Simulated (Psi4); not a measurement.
**GeCl2 (SMILES Cl[Ge]Cl): levels of theory compared**

Aim: a comparison of 3 runs (HF/STO-3G, wB97X-V/aug-cc-pVDZ, MP3/aug-cc-pVDZ) of GeCl2. 

The results are computed with Psi4 1.11.

11 further runs of the same task are left out: 7 that didn't finish, 4 set aside as unsound or not needed.

**What is known from experiment.**

The values below come from reference works and concern the single bent molecule, in the gas except where a matrix is named.

Gas electron diffraction gives a Ge–Cl bond length of 2.183 Å and a Cl–Ge–Cl angle of 100.3° [2]. Both are thermal averages. Vibrational averaging makes the diffraction distance longer than the equilibrium distance r_e, by roughly 0.01 Å here, so it does not allow a direct test of r_e at the level of thousandths of an ångström.

For the ¹A₁ ground state in the gas, the symmetric stretch ν₁ is 391 cm⁻¹ and the bend ν₂ is 159 cm⁻¹ [3]. Raman spectra of the molecule isolated in solid N₂ at 5 K give ν₁ = 390 cm⁻¹ and ν₃ = 362 cm⁻¹ [4]. The ν₃ value thus belongs to a molecule perturbed by its host and is a looser guide to the free one.

The origin T₀₀ of the transition from ¹A₁ to the triplet ³B₁ lies at 22315.0 cm⁻¹ [3]. It connects vibrational ground levels, so its counterpart is an adiabatic singlet–triplet separation with zero-point energies included, not a vertical excitation.

The enthalpy of formation of the gas from the elements at 298 K is −171 ± 5 kJ/mol [1], which allows a check on energies only to within that margin.

Sources

[1] a printed reference work, on enthalpies of formation of free radicals
[2] a printed reference work, on gas-phase molecular structures, bond lengths and angles
[3] a printed reference work, on spectroscopy of triatomic heavy carbene analogs
[4] a printed reference work, on Raman vibrational frequencies of matrix-isolated small molecules

The runs below aren't set against these values.

### Step 1. The system as given

The species is GeCl2 (3 atoms), meant as a singlet with charge 0. As SMILES, `Cl[Ge]Cl`. The Cl1–Ge2 distance was set to 3.927 Å, away from the relaxed value. At this shape a bond of the SMILES string is far longer than usual.

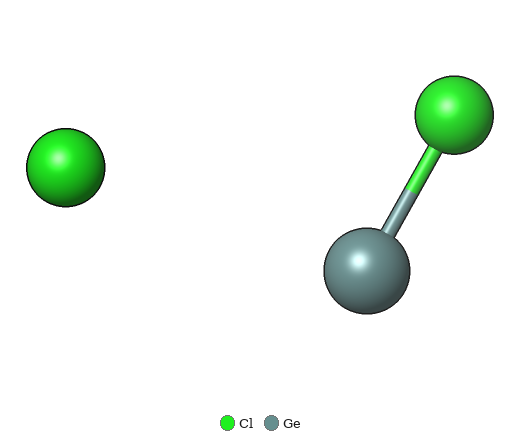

Viewed from a chosen angle; chlorine green, germanium teal.

### Step 2. Energy and gradient at HF/STO-3G (run 1)

job.py

```python
import psi4

psi4.set_memory('2200 MB')
psi4.set_num_threads(1)
psi4.core.set_output_file('cl2ge.out', False)

molecule = psi4.geometry("""
0 1
Cl     0.219208    -3.080741     1.426534
Ge    -0.421210     0.067170    -0.832020
Cl     0.486630     1.614500     0.409270
symmetry c1
""")

options = {'reference': 'rhf', 'puream': True, 'e_convergence': 1e-09, 'd_convergence': 1e-08, 'scf_type': 'pk'}
psi4.set_options(options)

e, wfn = psi4.gradient('hf/STO-3G', return_wfn=True)
psi4.oeprop(wfn, 'MAYER_INDICES', 'LOWDIN_CHARGES', 'QUADRUPOLE')
print('gradient / Eh bohr^-1')
print(e.np.round(6))
print(f'energy = {wfn.energy():.10f} Eh')
```

Started as:

```console
$ python job.py
```

cl2ge.out:

```text
[...]
  Running in c1 symmetry.
[...]
  Nuclear repulsion =  237.048898558579481
[...]
  Multiplicity = 1
[...]
  Nalpha       = 33
  Nbeta        = 33
[...]
    Number of basis functions: 36
[...]
   @RHF iter   1: -2960.45138471506971   -3.17713e+00   1.86536e-02 ADIIS/DIIS
[...]
   @RHF iter  13: -2960.79205097030035   -1.45519e-11   8.42696e-09 DIIS
[...]
  @RHF Final Energy: -2960.79205097030035
   => Energetics <=
    Nuclear Repulsion Energy =            237.0488985585794808
    One-Electron Energy =               -4613.7383511299531165
    Two-Electron Energy =                1415.8974016010729429
    Total Energy =                      -2960.7920509703003518
[...]
  -Total Gradient:
     Atom            X                  Y                   Z
    ------   -----------------  -----------------  -----------------
       1       -0.020712682417    -0.029509656675     0.000000000000
       2        0.043348707058     0.004948598282    -0.000000000000
       3       -0.022636024599     0.024561058446     0.000000000000
[...]
 Multipole Moments:
 ------------------------------------------------------------------------------------
     Multipole            Electronic (a.u.)      Nuclear  (a.u.)        Total (a.u.)
 ------------------------------------------------------------------------------------
 L = 1.  Multiply by 2.5417464519 to convert [e a0] to [Debye]
 Dipole X            :         10.0173071           -6.9064919            3.1108152
 Dipole Y            :          6.1646708           -2.9268446            3.2378261
 Dipole Z            :          0.0000000           -0.0000000            0.0000000
 Magnitude           :                                                    4.4900656
 L = 2.  Multiply by 1.3450342976 to convert [e a0^2] to [Debye ang]
 Quadrupole XX       :       -264.8097716          233.8449755          -30.9647960
 Quadrupole XY       :       -209.2787522          203.5892392           -5.6895131
[...]
```

Standard output:

```text
gradient / Eh bohr^-1
[[-0.020713 -0.02951   0.      ]
 [ 0.043349  0.004949 -0.      ]
 [-0.022636  0.024561  0.      ]]
energy = -2960.7920509703 Eh
```

It took 5.4 s on 1 thread of Intel Xeon at 2.50GHz (Skylake/Cascade Lake), shared host; peak memory 0.2 GiB.

### Step 3. A single-point energy at wB97X-V/aug-cc-pVDZ (run 2)

job.dat

```
memory 2200 mb

molecule {
  Cl     0.41424308    -5.82175675     2.69575857
  Ge    -0.79597154     0.12693290    -1.57228993
  Cl     0.91959742     3.05096283     0.77340821
  units bohr
  symmetry c1
  no_reorient
  no_com
}

set basis aug-cc-pVDZ
set puream true
set e_convergence 1e-09
set d_convergence 1e-08
set scf_type pk
set dft_radial_points 99
set dft_spherical_points 590

energy('wb97x-v')
```

Started as:

```console
$ psi4 job.dat job.out -n 1
```

job.out:

```text
[...]
  Running in c1 symmetry.
[...]
  Nuclear repulsion =  237.048898651867773
[...]
  Multiplicity = 1
[...]
  Nalpha       = 33
  Nbeta        = 33
[...]
    Number of basis functions: 90
[...]
   @RKS iter   1: -2996.43277176895481   -3.80807e+00   1.20662e-02 DIIS/ADIIS
[...]
   @RKS iter  16: -2997.01247291396476   -1.40972e-11   5.32278e-09 DIIS
[...]
    Orbital Energies [Eh]
    ---------------------
    Doubly Occupied:
       1A   -398.799798     2A   -101.614068     3A   -101.414909
       4A    -50.043632     5A    -44.557589     6A    -44.556923
       7A    -44.555376     8A     -9.641699     9A     -9.439317
      10A     -7.393638    11A     -7.389340    12A     -7.388444
      13A     -7.192013    14A     -7.186802    15A     -7.186642
      16A     -6.523031    17A     -4.696696    18A     -4.693709
      19A     -4.688993    20A     -1.516313    21A     -1.515876
      22A     -1.512495    23A     -1.511121    24A     -1.509912
      25A     -1.028394    26A     -0.797413    27A     -0.703052
      28A     -0.517050    29A     -0.515553    30A     -0.511757
      31A     -0.313132    32A     -0.313120    33A     -0.311718
[...]
  @RKS Final Energy: -2997.01247291396476
   => Energetics <=
    Nuclear Repulsion Energy =            237.0488986518677734
    One-Electron Energy =               -4633.9718362111134411
    Two-Electron Energy =                1503.9525166117384742
    DFT Exchange-Correlation Energy =    -104.3202004526976339
    Empirical Dispersion Energy =           0.0000000000000000
    VV10 Nonlocal Energy =                  0.2781484862404198
    Total Energy =                      -2997.0124729139647570
[...]
 Multipole Moments:
 ------------------------------------------------------------------------------------
     Multipole            Electronic (a.u.)      Nuclear  (a.u.)        Total (a.u.)
 ------------------------------------------------------------------------------------
 L = 1.  Multiply by 2.5417464519 to convert [e a0] to [Debye]
 Dipole X            :          1.9361166           -2.7958008           -0.8596842
 Dipole Y            :         46.6996478          -43.0416438            3.6580039
 Dipole Z            :        -11.5092145            8.6625575           -2.8466570
 Magnitude           :                                                    4.7141814
[...]
```

It took 4.6 min on 1 thread of Intel Xeon at 2.50GHz (Skylake/Cascade Lake), shared host; peak memory 0.98 GiB.

### Step 4. A single-point energy at MP3/aug-cc-pVDZ (run 3)

job.dat

```
memory 2.2 GB

molecule {
  0 1
  Cl     0.219208    -3.080741     1.426534
  Ge    -0.421210     0.067170    -0.832020
  Cl     0.486630     1.614500     0.409270
  units angstrom
  symmetry c1
}

set {
  basis           aug-cc-pVDZ
  puream          true
  e_convergence   1e-09
  d_convergence   1e-08
  scf_type        pk
  num_frozen_docc 19
  mp_type         conv
}

result, w = energy('mp3', return_wfn=True)
print_variables()
```

Started as:

```console
$ psi4 -n 1 job.dat job.out
```

job.out:

```text
[...]
  Running in c1 symmetry.
[...]
  Nuclear repulsion =  237.048898558579481
[...]
  Multiplicity = 1
[...]
  Nalpha       = 33
  Nbeta        = 33
[...]
    Number of basis functions: 90
[...]
   @RHF iter   1: -2993.84751368892012   -4.66498e+00   1.11039e-02 DIIS/ADIIS
[...]
   @RHF iter  13: -2994.31508298183371   -1.59162e-11   7.02522e-09 DIIS
[...]
    Orbital Energies [Eh]
    ---------------------
    Doubly Occupied:
       1A   -405.505645     2A   -104.924386     3A   -104.691695
       4A    -52.402316     5A    -46.490155     6A    -46.490013
       7A    -46.489028     8A    -10.649861     9A    -10.413167
      10A     -8.116558    11A     -8.114286    12A     -8.114099
      13A     -7.879543    14A     -7.878586    15A     -7.878554
      16A     -7.415119    17A     -5.386230    18A     -5.384964
      19A     -5.381313    20A     -1.853261    21A     -1.853074
      22A     -1.848493    23A     -1.848457    24A     -1.847020
      25A     -1.174874    26A     -0.907685    27A     -0.743034
      28A     -0.554552    29A     -0.554036    30A     -0.535749
      31A     -0.322371    32A     -0.322150    33A     -0.314141
[...]
  @RHF Final Energy: -2994.31508298183371
   => Energetics <=
    Nuclear Repulsion Energy =            237.0488985585794808
    One-Electron Energy =               -4634.1591368040790258
    Two-Electron Energy =                1402.7951552636650376
    Total Energy =                      -2994.3150829818341663
[...]
 Multipole Moments:
 ------------------------------------------------------------------------------------
     Multipole            Electronic (a.u.)      Nuclear  (a.u.)        Total (a.u.)
 ------------------------------------------------------------------------------------
 L = 1.  Multiply by 2.5417464519 to convert [e a0] to [Debye]
 Dipole X            :         10.3114499           -6.9064919            3.4049580
 Dipole Y            :          7.2267928           -2.9268446            4.2999482
 Dipole Z            :         -0.0000000           -0.0000000           -0.0000000
 Magnitude           :                                                    5.4848239
[...]
	SCS-MP2 Total Energy (a.u.)        : -2994.69002666118467
	SOS-MP2 Total Energy (a.u.)        : -2994.68433903950245
[...]
	SOS-PI-MP2 Total Energy (a.u.)     : -2994.71274335163071
[...]
	MP2 Total Energy (a.u.)            : -2994.70140190454913
[...]
	SCS-MP3 Total Energy (a.u.)        : -2994.69724602954739
[...]
	MP3 Total Energy (a.u.)            : -2994.73027937799907
[...]
```

Wall time 3 min (1 thread of Intel Xeon at 2.50GHz (Skylake/Cascade Lake), shared host); peak memory 0.54 GiB.

### Step 5. The series

```tsv
run	level	task	integration grid	energy (Eh)	dipole moment (D)	HOMO energy (eV)	LUMO energy (eV)	wall time
1	HF/STO-3G	gradient	–	-2960.792051	11.41	-4.68	0.21	5.4 s
2	wB97X-V/aug-cc-pVDZ	energy	99 radial × 590 angular	-2997.012473	11.98	-8.48	-3.29	4.6 min
3	MP3/aug-cc-pVDZ	energy	–	-2994.730279	–	-8.55	-2.63	3 min
```

### Step 6. Outcome

| quantity | value |
| --- | --- |
| run 3: total energy | -2994.73028 Eh |
| run 3: HOMO energy (Hartree–Fock orbitals) | -8.55 eV |
| run 3: LUMO energy (Hartree–Fock orbitals) | -2.63 eV |
| run 3: HOMO–LUMO gap (Hartree–Fock orbitals) | 5.92 eV |
| run 3: correlation energy (19 core orbitals frozen) | -415.2 mEh |

In words: In run 1 the basis is minimal, so the values are rough. In runs 1, 2, 3 a closed-shell determinant meets a far-stretched bond, which it describes badly. All runs together took 7.7 min, the longest 4.6 min.
